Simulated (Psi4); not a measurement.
# MgF2 (SMILES [F][Mg][F]): a chain of runs

Aim: a structure relaxation (MP2/6-31G*), then the harmonic vibrations, then a single-point energy (MP2/def2-TZVPP) of MgF2. 

The calculation is run with Psi4 1.11.

**What is known from experiment.**

All the values below are compiled ones from reference works, and they serve as general checks rather than fine tests.

The standard enthalpy of formation of the gas from the elements is given as −723.5 kJ/mol [1]. An older compiled value, −182.9 kcal/mol at 298.15 K [2], is about 40 kJ/mol more negative. The first is the better reference, since it lies close to the modern value of about −174 kcal/mol and the second does not.

The mean Mg–F bond energy is listed as 131.3 kcal/mol [5]. This is half the energy of separating the molecule into atoms, not the energy needed to remove the first fluorine. It is also an old figure, some 8 kcal/mol above what modern thermochemistry gives.

The Mg–F bond length is 177 pm in the isolated molecule [6], an older value from electron diffraction at high temperature. It is suited only to a check to within a few picometres, and thermal motion makes it longer than the calculated equilibrium distance.

Two sets of vibrational frequencies refer to molecules held in a matrix. One, listed for a linear molecule, has the symmetric stretch at 550, the bend at 249 and the antisymmetric stretch at 842 cm⁻¹ [3]. The other, listed for a bent molecule, has 477, 240 and 840 cm⁻¹ [4]. The bent geometry, the 477 cm⁻¹ assignment and the assignment of the bend have all been disputed, so the antisymmetric stretch is the most useful of the three for comparison. Anharmonicity and the interaction with the matrix both tend to place its observed band below the harmonic frequency calculated for the free molecule.

Sources

[1] a printed reference work, on thermodynamic data and electrode potentials of magnesium compounds
[2] a printed reference work, on thermodynamic tables of gaseous halides and elements
[3] a printed reference work, on vibrational frequencies of triatomic metal halide molecules
[4] a printed reference work, on vibrational frequencies of triatomic metal halides
[5] a printed reference work, on polar covalence and bond energies of gaseous halides
[6] a printed reference work, on bonding and geometry of period 3 fluorides

The runs below aren't set against these values.

### Step 1. Starting point

MgF2: 3 atoms, total charge 0, spin state singlet. As SMILES, `[F][Mg][F]`. Geometry: a GFN2-xTB relaxation, a rough one for these elements and not checked as a minimum. The run starts from this shape.

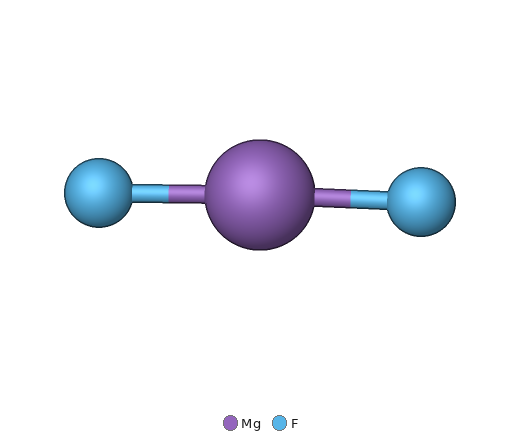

The structure, seen from a chosen angle (magnesium purple, fluorine blue).

### Step 2. A geometry optimisation at MP2/6-31G(d) (density fitting, density fitting for correlation, Cartesian functions) (run 1)

job.in reads:

```
memory 1600 mb

molecule geom {
  Mg    -0.018430    -0.010600    -0.000130
  F     -0.006380    -0.014050     1.697180
  F      0.024810     0.024640    -1.697050
  symmetry c1
}

set {
  basis 6-31G*
  reference rhf
  geom_maxiter 60
  freeze_core true
}

optimize('mp2')
print_variables()
```

Started as:

```sh
psi4 -i job.in -o job.out -n 1
```

job.out:

```text
Psi4 1.11 release

gradient() will perform analytic gradient computation.
    SCF Algorithm Type (re)set to DF.

   => Loading Basis Set <=

    Name: 6-31G*
    Role: ORBITAL
    Keyword: BASIS

         ---------------------------------------------------------
                                   SCF
                              RHF Reference
                        1 Threads,   1525 MiB Core
         ---------------------------------------------------------

  ==> Geometry <==

    Molecular point group: c1
    Full point group: Cs

    Geometry (in Angstrom), charge = 0, multiplicity = 1:

       Center              X                  Y                   Z               Mass
    ------------   -----------------  -----------------  -----------------  -----------------
         MG           0.019548843412    -0.000119542763    -0.000000000000    23.985041697000
         F            0.010822425474     1.697214304991     0.000000000000    18.998403162730
         F           -0.035502385171    -1.697063385036     0.000000000000    18.998403162730

  Running in c1 symmetry.

  Rotational constants: A =   1127.46965  B =      0.15400  C =      0.15398 [cm^-1]
  Rotational constants: A = 33800689.71661  B =   4616.94251  C =   4616.31195 [MHz]
  Nuclear repulsion =   79.958779791369665

  Charge       = 0
  Multiplicity = 1
  Electrons    = 30
  Nalpha       = 15
  Nbeta        = 15

  ==> Algorithm <==

  SCF Algorithm Type is DF.
  DIIS enabled.
  MOM disabled.
  Fractional occupation disabled.
  Guess Type is SAD.
  Energy threshold   = 1.00e-10
  Density threshold  = 1.00e-10
  Integral threshold = 1.00e-12

  ==> Primary Basis <==

  Basis Set: 6-31G*
    Blend: 6-31G*
    Number of shells: 20
    Number of basis functions: 49
    Number of Cartesian functions: 49
    Spherical Harmonics?: false
    Max angular momentum: 2

   => Loading Basis Set <=

    Name: (6-31G* AUX)
    Role: JKFIT
    Keyword: DF_BASIS_SCF

  ==> Integral Setup <==

  DFHelper Memory: AOs need 0.007 GiB; user supplied 1.118 GiB.
  SCF_SUBTYPE=INCORE selected. In-core MEM_DF algorithm will be used.
  Using in-core AOs.

  ==> MemDFJK: Density-Fitted J/K Matrices <==

    J tasked:                   Yes
    K tasked:                   Yes
    wK tasked:                   No
    Memory [MiB]:              1144
    Algorithm:                 Core
    Schwarz Cutoff:           1E-12
    Mask sparsity (%):       1.9159
    Fitting Condition:        1E-10

   => Auxiliary Basis Set <=

  Basis Set: (6-31G* AUX)
    Blend: CC-PVDZ-JKFIT + DEF2-UNIVERSAL-JKFIT
    Number of shells: 82
    Number of basis functions: 299
    Number of Cartesian functions: 299
    Spherical Harmonics?: false
    Max angular momentum: 4

  Minimum eigenvalue in the overlap matrix is 2.3716602679E-03.
  Reciprocal condition number of the overlap matrix is 4.7362028809E-04.
    Using symmetric orthogonalization.

  ==> Pre-Iterations <==

  SCF Guess: Superposition of Atomic Densities via on-the-fly atomic UHF (no occupation information).

   -------------------------
    Irrep   Nso     Nmo
   -------------------------
     A         49      49
   -------------------------
    Total      49      49
   -------------------------

  ==> Iterations <==

                           Total Energy        Delta E     RMS |[F,P]|

   @DF-RHF iter SAD:  -397.25342483033273   -3.97253e+02   0.00000e+00
   @DF-RHF iter   1:  -398.46484551050855   -1.21142e+00   1.26161e-02 DIIS/ADIIS
   @DF-RHF iter   2:  -398.54544636542403   -8.06009e-02   9.10690e-03 DIIS/ADIIS
   @DF-RHF iter   3:  -398.60148879864602   -5.60424e-02   2.35337e-04 DIIS/ADIIS
   @DF-RHF iter   4:  -398.60161622194494   -1.27423e-04   6.00268e-05 DIIS
   @DF-RHF iter   5:  -398.60162153717499   -5.31523e-06   7.88352e-06 DIIS
   @DF-RHF iter   6:  -398.60162178470961   -2.47535e-07   1.90116e-06 DIIS
   @DF-RHF iter   7:  -398.60162180122103   -1.65114e-08   4.69122e-07 DIIS
   @DF-RHF iter   8:  -398.60162180188951   -6.68479e-10   1.86999e-07 DIIS
   @DF-RHF iter   9:  -398.60162180193493   -4.54179e-11   4.22166e-08 DIIS
   @DF-RHF iter  10:  -398.60162180193862   -3.69482e-12   4.76459e-09 DIIS
   @DF-RHF iter  11:  -398.60162180193902   -3.97904e-13   3.50257e-10 DIIS
   @DF-RHF iter  12:  -398.60162180193873    2.84217e-13   4.20056e-11 DIIS
  Energy and wave function converged.

  ==> Post-Iterations <==

    Orbital Energies [Eh]
    ---------------------

    Doubly Occupied:

       1A    -49.022670     2A    -26.201032     3A    -26.200973
       4A     -3.778339     5A     -2.300927     6A     -2.300488
       7A     -2.300487     8A     -1.469655     9A     -1.461712
      10A     -0.597105    11A     -0.575168    12A     -0.560101
      13A     -0.560097    14A     -0.558028    15A     -0.558019

    Virtual:

      16A      0.031825    17A      0.077365    18A      0.077561
      19A      0.145886    20A      0.259112    21A      0.297451
      22A      0.297868    23A      0.405110    24A      0.405111
[... 7 lines of this table left out ...]
      46A      2.411411    47A      2.893904    48A      4.744173
      49A      6.141933

    Final Occupation by Irrep:
              A
    DOCC [    15 ]
    NA   [    15 ]
    NB   [    15 ]

  @DF-RHF Final Energy:  -398.60162180193873

   => Energetics <=

    Nuclear Repulsion Energy =             79.9587797913696647
    One-Electron Energy =                -720.2311992462899752
    Two-Electron Energy =                 241.6707976529815767
    Total Energy =                       -398.6016218019386770

Computation Completed

Properties will be evaluated at   0.000000,   0.000000,   0.000000 [a0]

[... 9 lines left out ...]
 Dipole X            :          0.0669409            0.0235582            0.0904992
[... 78 lines left out ...]
   Convergence cutoff =     1E-06
[... 49 lines left out ...]
	 Singles Energy            =      -0.0000000000000000 [Eh]
[... 3 lines left out ...]
	 Total Energy              =    -398.9848318978878865 [Eh]
[... 8 lines left out ...]
	 SCS Total Energy          =    -398.9666425184913692 [Eh]
[... 51 lines left out ...]
	  Convergence Criteria     1.00e-06 *    3.00e-04 *             o    1.20e-03 *             o~
[... 111 lines left out ...]
   @DF-RHF iter   2:  -398.60211703081279   -3.36057e-05   4.32229e-05 DIIS
[... 3 lines left out ...]
   @DF-RHF iter   6:  -398.60212458110425   -8.16442e-10   8.45652e-08 DIIS
[... 3 lines left out ...]
   @DF-RHF iter  10:  -398.60212458112414   -5.11591e-13   2.06291e-11 DIIS
[... 14 lines left out ...]
    Nuclear Repulsion Energy =             78.1826275586599593
[... 17 lines left out ...]
 Dipole X            :          0.0592166            0.0208547            0.0800713
[... 30 lines left out ...]
             Iter  Converged  Remaining    Residual
[... 26 lines left out ...]
	 Same-Spin Energy          =      -0.1099773735005289 [Eh]
[... 8 lines left out ...]
	 SCS Same-Spin Energy      =      -0.0366591245001763 [Eh]
[... 45 lines left out ...]
	                                 ==> Convergence Check <==
[... 85 lines left out ...]
                           Total Energy        Delta E     RMS |[F,P]|
[... 4 lines left out ...]
   @DF-RHF iter   3:  -398.60179787165083   -4.36317e-07   4.79099e-06 DIIS
[... 3 lines left out ...]
   @DF-RHF iter   7:  -398.60179792956325   -2.89901e-12   5.09704e-09 DIIS
[... 6 lines left out ...]
    Final Occupation by Irrep:
[... 11 lines left out ...]
    Two-Electron Energy =                 239.4199553991443850
[... 17 lines left out ...]
 Dipole Z            :          0.0000000            0.0000000            0.0000000
[... 53 lines left out ...]
	 Reference Energy          =    -398.6017979295632472 [Eh]
[... 3 lines left out ...]
	 Correlation Energy        =      -0.3854475203729878 [Eh]
[... 8 lines left out ...]
	 SCS Correlation Energy    =      -0.3671035393931210 [Eh]
[... 50 lines left out ...]
	   Step    Total Energy     Delta E     Max Force     RMS Force      Max Disp      RMS Disp
[... 81 lines left out ...]
   @DF-RHF iter   1:  -398.60174934217946   -3.86710e-04   6.73997e-06 DIIS
[... 3 lines left out ...]
   @DF-RHF iter   5:  -398.60174945733763   -2.29647e-10   6.85570e-08 DIIS
[... 3 lines left out ...]
   @DF-RHF iter   9:  -398.60174945735281    1.13687e-13   2.32522e-11 DIIS
[... 14 lines left out ...]
    Nuclear Repulsion Energy =             77.6822869269883824
[... 17 lines left out ...]
 Dipole X            :          0.0432582            0.0152366            0.0584948
[... 30 lines left out ...]
             Iter  Converged  Remaining    Residual
[... 26 lines left out ...]
	 Same-Spin Energy          =      -0.1101320073686887 [Eh]
[... 8 lines left out ...]
	 SCS Same-Spin Energy      =      -0.0367106691228962 [Eh]
[... 45 lines left out ...]
	                                 ==> Convergence Check <==
[... 74 lines left out ...]
                           Total Energy        Delta E     RMS |[F,P]|
[... 4 lines left out ...]
   @DF-RHF iter   3:  -398.60174801553472   -2.71466e-08   9.47294e-07 DIIS
[... 3 lines left out ...]
   @DF-RHF iter   7:  -398.60174801910000    5.68434e-14   2.38218e-09 DIIS
[... 6 lines left out ...]
    Final Occupation by Irrep:
[... 11 lines left out ...]
    Two-Electron Energy =                 239.3592477007053105
[... 17 lines left out ...]
 Dipole Z            :          0.0000000            0.0000000            0.0000000
[... 53 lines left out ...]
	 Reference Energy          =    -398.6017480191011373 [Eh]
[... 3 lines left out ...]
	 Correlation Energy        =      -0.3855061096582336 [Eh]
[... 8 lines left out ...]
	 SCS Correlation Energy    =      -0.3671580135481558 [Eh]
[... 50 lines left out ...]
	   Step    Total Energy     Delta E     Max Force     RMS Force      Max Disp      RMS Disp
[... 70 lines left out ...]
   @DF-RHF iter   1:  -398.60175395163537   -5.79321e-05   2.44870e-05 DIIS
[... 3 lines left out ...]
   @DF-RHF iter   5:  -398.60175535730974   -7.26288e-10   1.93338e-07 DIIS
[... 3 lines left out ...]
   @DF-RHF iter   9:  -398.60175535745844   -5.11591e-13   4.28765e-11 DIIS
[... 34 lines left out ...]
    Nuclear Repulsion Energy =             77.6784052160979854
[... 17 lines left out ...]
 Dipole X            :          0.0019476            0.0006860            0.0026336
[... 30 lines left out ...]
             Iter  Converged  Remaining    Residual
[... 9 lines left out ...]
    CGRSolver converged.

   => Auxiliary Basis Set <=

  Basis Set: (6-31G* AUX)
    Blend: CC-PVDZ-JKFIT + DEF2-UNIVERSAL-JKFIT
    Number of shells: 82
    Number of basis functions: 299
    Number of Cartesian functions: 299
    Spherical Harmonics?: false
    Max angular momentum: 4

	-----------------------------------------------------------
	 ==================> DF-MP2 Energies <====================
	-----------------------------------------------------------
	 Reference Energy          =    -398.6017553574584440 [Eh]
	 Singles Energy            =      -0.0000000000000000 [Eh]
	 Same-Spin Energy          =      -0.1101329633771559 [Eh]
	 Opposite-Spin Energy      =      -0.2753701999054273 [Eh]
	 Correlation Energy        =      -0.3855031632825833 [Eh]
	 Total Energy              =    -398.9872585207410225 [Eh]
	-----------------------------------------------------------
	 ================> DF-SCS-MP2 Energies <==================
	-----------------------------------------------------------
	 SCS Same-Spin Scale       =       0.3333333333333333 [-]
	 SCS Opposite-Spin Scale   =       1.2000000000000000 [-]
	 SCS Same-Spin Energy      =      -0.0367109877923853 [Eh]
	 SCS Opposite-Spin Energy  =      -0.3304442398865128 [Eh]
	 SCS Correlation Energy    =      -0.3671552276788981 [Eh]
	 SCS Total Energy          =    -398.9689105851373370 [Eh]
	-----------------------------------------------------------

  -Total Gradient:
     Atom            X                  Y                   Z
    ------   -----------------  -----------------  -----------------
       1        0.000019918591    -0.000008428602    -0.000000000000
       2       -0.000009957858     0.000004475698     0.000000000000
       3       -0.000009960733     0.000003952903     0.000000000000

	total time  =          0 seconds =       0.00 minutes

    			-----------------------------------------

    			 OPTKING 3.0: for geometry optimizations

    			        with contributions from

    			-----------------------------------------

	                            ===> Fragment 1 <==

	 Z (Atomic Numbers)          Masses                          Geom
	      12.000000            23.985042          0.00107570 -0.00002513 -0.00000000
	       9.000000            18.998403          0.04438090  3.30178404  0.00000000
	       9.000000            18.998403         -0.04573894 -3.30175232  0.00000000

	 - Coordinate -           - BOHR/RAD -       - ANG/DEG -
	 R(1,2)           =         3.302093           1.747392
	 R(1,3)           =         3.302059           1.747374
	 L(2,1,3)         =         3.140530         179.939093
	 l(2,1,3)         =         3.141593         180.000000

	        --- Internal Coordinate Step in ANG or DEG, aJ/ANG or AJ/DEG ---
	-------------------------------------------------------------------------------
	           Coordinate      Previous         Force          Change          New
	           ----------      --------        ------          ------        ------
	               R(1,2)       1.74739       -0.00004       -0.00001       1.74739
	               R(1,3)       1.74737        0.00003        0.00001       1.74738
	             L(2,1,3)     179.93909        0.00000        0.05838     179.99747
	             l(2,1,3)     180.00000        0.00000        0.00000     180.00000
	-------------------------------------------------------------------------------

	                                 ==> Convergence Check <==

	Measures of convergence in internal coordinates in au.

	Criteria marked as inactive (o), active & met (*), and active & unmet ( ).

	----------------------------------------------------------------------------------------------
	   Step    Total Energy     Delta E     Max Force     RMS Force      Max Disp      RMS Disp
	----------------------------------------------------------------------------------------------
	  Convergence Criteria     1.00e-06 *    3.00e-04 *             o    1.20e-03 *             o
	----------------------------------------------------------------------------------------------
	     6    -398.98725852   -4.39e-06      3.31e-05 *    1.68e-05 o    1.02e-03 *    5.09e-04 o  ~
	----------------------------------------------------------------------------------------------

Next Geometry in Ang
	Fragment 1 (Ang)

	   Mg  -0.0000241089  -0.0000013973   0.0000000000
	    F   0.0237820381   1.7472235735  -0.0000000000
	    F  -0.0239073398  -1.7472186859  -0.0000000000

    Final optimized geometry and variables:
    Molecular point group: c1
    Full point group: Cs

    Geometry (in Angstrom), charge = 0, multiplicity = 1:

    MG           0.000569233663    -0.000013297452    -0.000000000000
    F            0.023485358400     1.747228870539     0.000000000000
    F           -0.024204002647    -1.747212082816     0.000000000000

  Variable Map:
  ----------------------------------------------------------------------------
  "CURRENT CORRELATION ENERGY"           =>      -0.385503163283
  "CURRENT ENERGY"                       =>    -398.987258520741
  "CURRENT REFERENCE ENERGY"             =>    -398.601755357458
  "CUSTOM SCS-MP2 CORRELATION ENERGY"    =>      -0.367155227679
  "CUSTOM SCS-MP2 TOTAL ENERGY"          =>    -398.968910585137
  "DD SOLVATION ENERGY"                  =>       0.000000000000
  "HF KINETIC ENERGY"                    =>     398.134983548633
  "HF POTENTIAL ENERGY"                  =>    -796.736738906091
  "HF TOTAL ENERGY"                      =>    -398.601755357458
  "HF VIRIAL RATIO"                      =>       2.001172395866
  "MP2 CORRELATION ENERGY"               =>      -0.385503163283
  "MP2 DOUBLES ENERGY"                   =>      -0.385503163283
  "MP2 OPPOSITE-SPIN CORRELATION ENERGY" =>      -0.275370199905
  "MP2 SAME-SPIN CORRELATION ENERGY"     =>      -0.110132963377
  "MP2 SINGLES ENERGY"                   =>      -0.000000000000
  "MP2 TOTAL ENERGY"                     =>    -398.987258520741
  "NUCLEAR REPULSION ENERGY"             =>      77.678405216098
  "ONE-ELECTRON ENERGY"                  =>    -715.641767729228
  "OPTIMIZATION ITERATIONS"              =>       6.000000000000
  "PCM POLARIZATION ENERGY"              =>       0.000000000000
  "PE ENERGY"                            =>       0.000000000000
  "SCF ITERATION ENERGY"                 =>    -398.601755357458
  "SCF ITERATIONS"                       =>       9.000000000000
  "SCF TOTAL ENERGY"                     =>    -398.601755357458
  "SCS-MP2 CORRELATION ENERGY"           =>      -0.367155227679
  "SCS-MP2 TOTAL ENERGY"                 =>    -398.968910585137
  "TWO-ELECTRON ENERGY"                  =>     239.361607155672

  Array Variable Map:
  ----------------------------------------------------------------------------
  "CURRENT DIPOLE"                       =>       0.002633574510 ... -0.000000000000 1 by 3
  "CURRENT GRADIENT"                     =>       0.000019918591 ... 0.000000000000 3 by 3
  "MP2 TOTAL GRADIENT"                   =>       0.000019918591 ... 0.000000000000 3 by 3
  "SCF DIPOLE"                           =>       0.002633574510 ... -0.000000000000 1 by 3
  "SCF TOTAL ENERGIES"                   =>    -398.601696019521 ... -398.601755357458 1 by 10

    Psi4 run time: 0:00:02.45

[set-up sections that repeat, and orbital energies of the middle runs, are left out above]
```

On the terminal:

```text
Optimizer: Optimization complete!
```

It took 3 s on 1 thread of AMD EPYC 9R45 (Zen 5), shared host; peak memory 0.22 GiB.

Step by step:

| step | energy from the first frame kept (eV) | largest force (eV/Å) |
| --- | --- | --- |
| 0 | 0.0000 | 1.3774 |
| 1 | -0.0625 | 0.2827 |
| 2 | -0.0657 | 0.0341 |
| 3 | -0.0658 | 0.0229 |
| 4 | -0.0659 | 0.0163 |
| 5 | -0.0660 | 0.0011 |

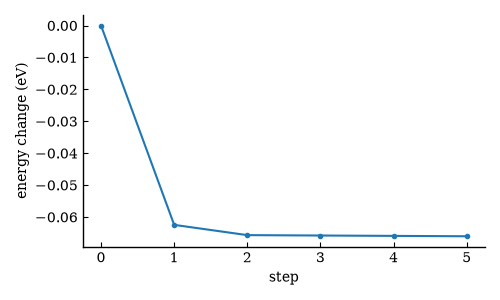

Energy along the run.

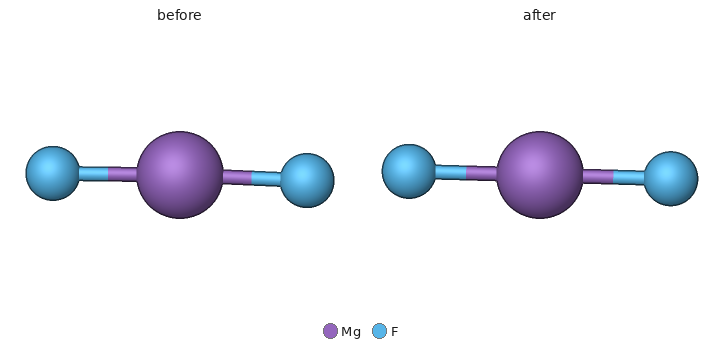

Before and after, at one scale.

After the run. Bond lengths: Mg1–F2 1.747 Å, Mg1–F3 1.747 Å. Angles: F2–Mg1–F3 179.9°.

(Part 1 of 2 ends here.)
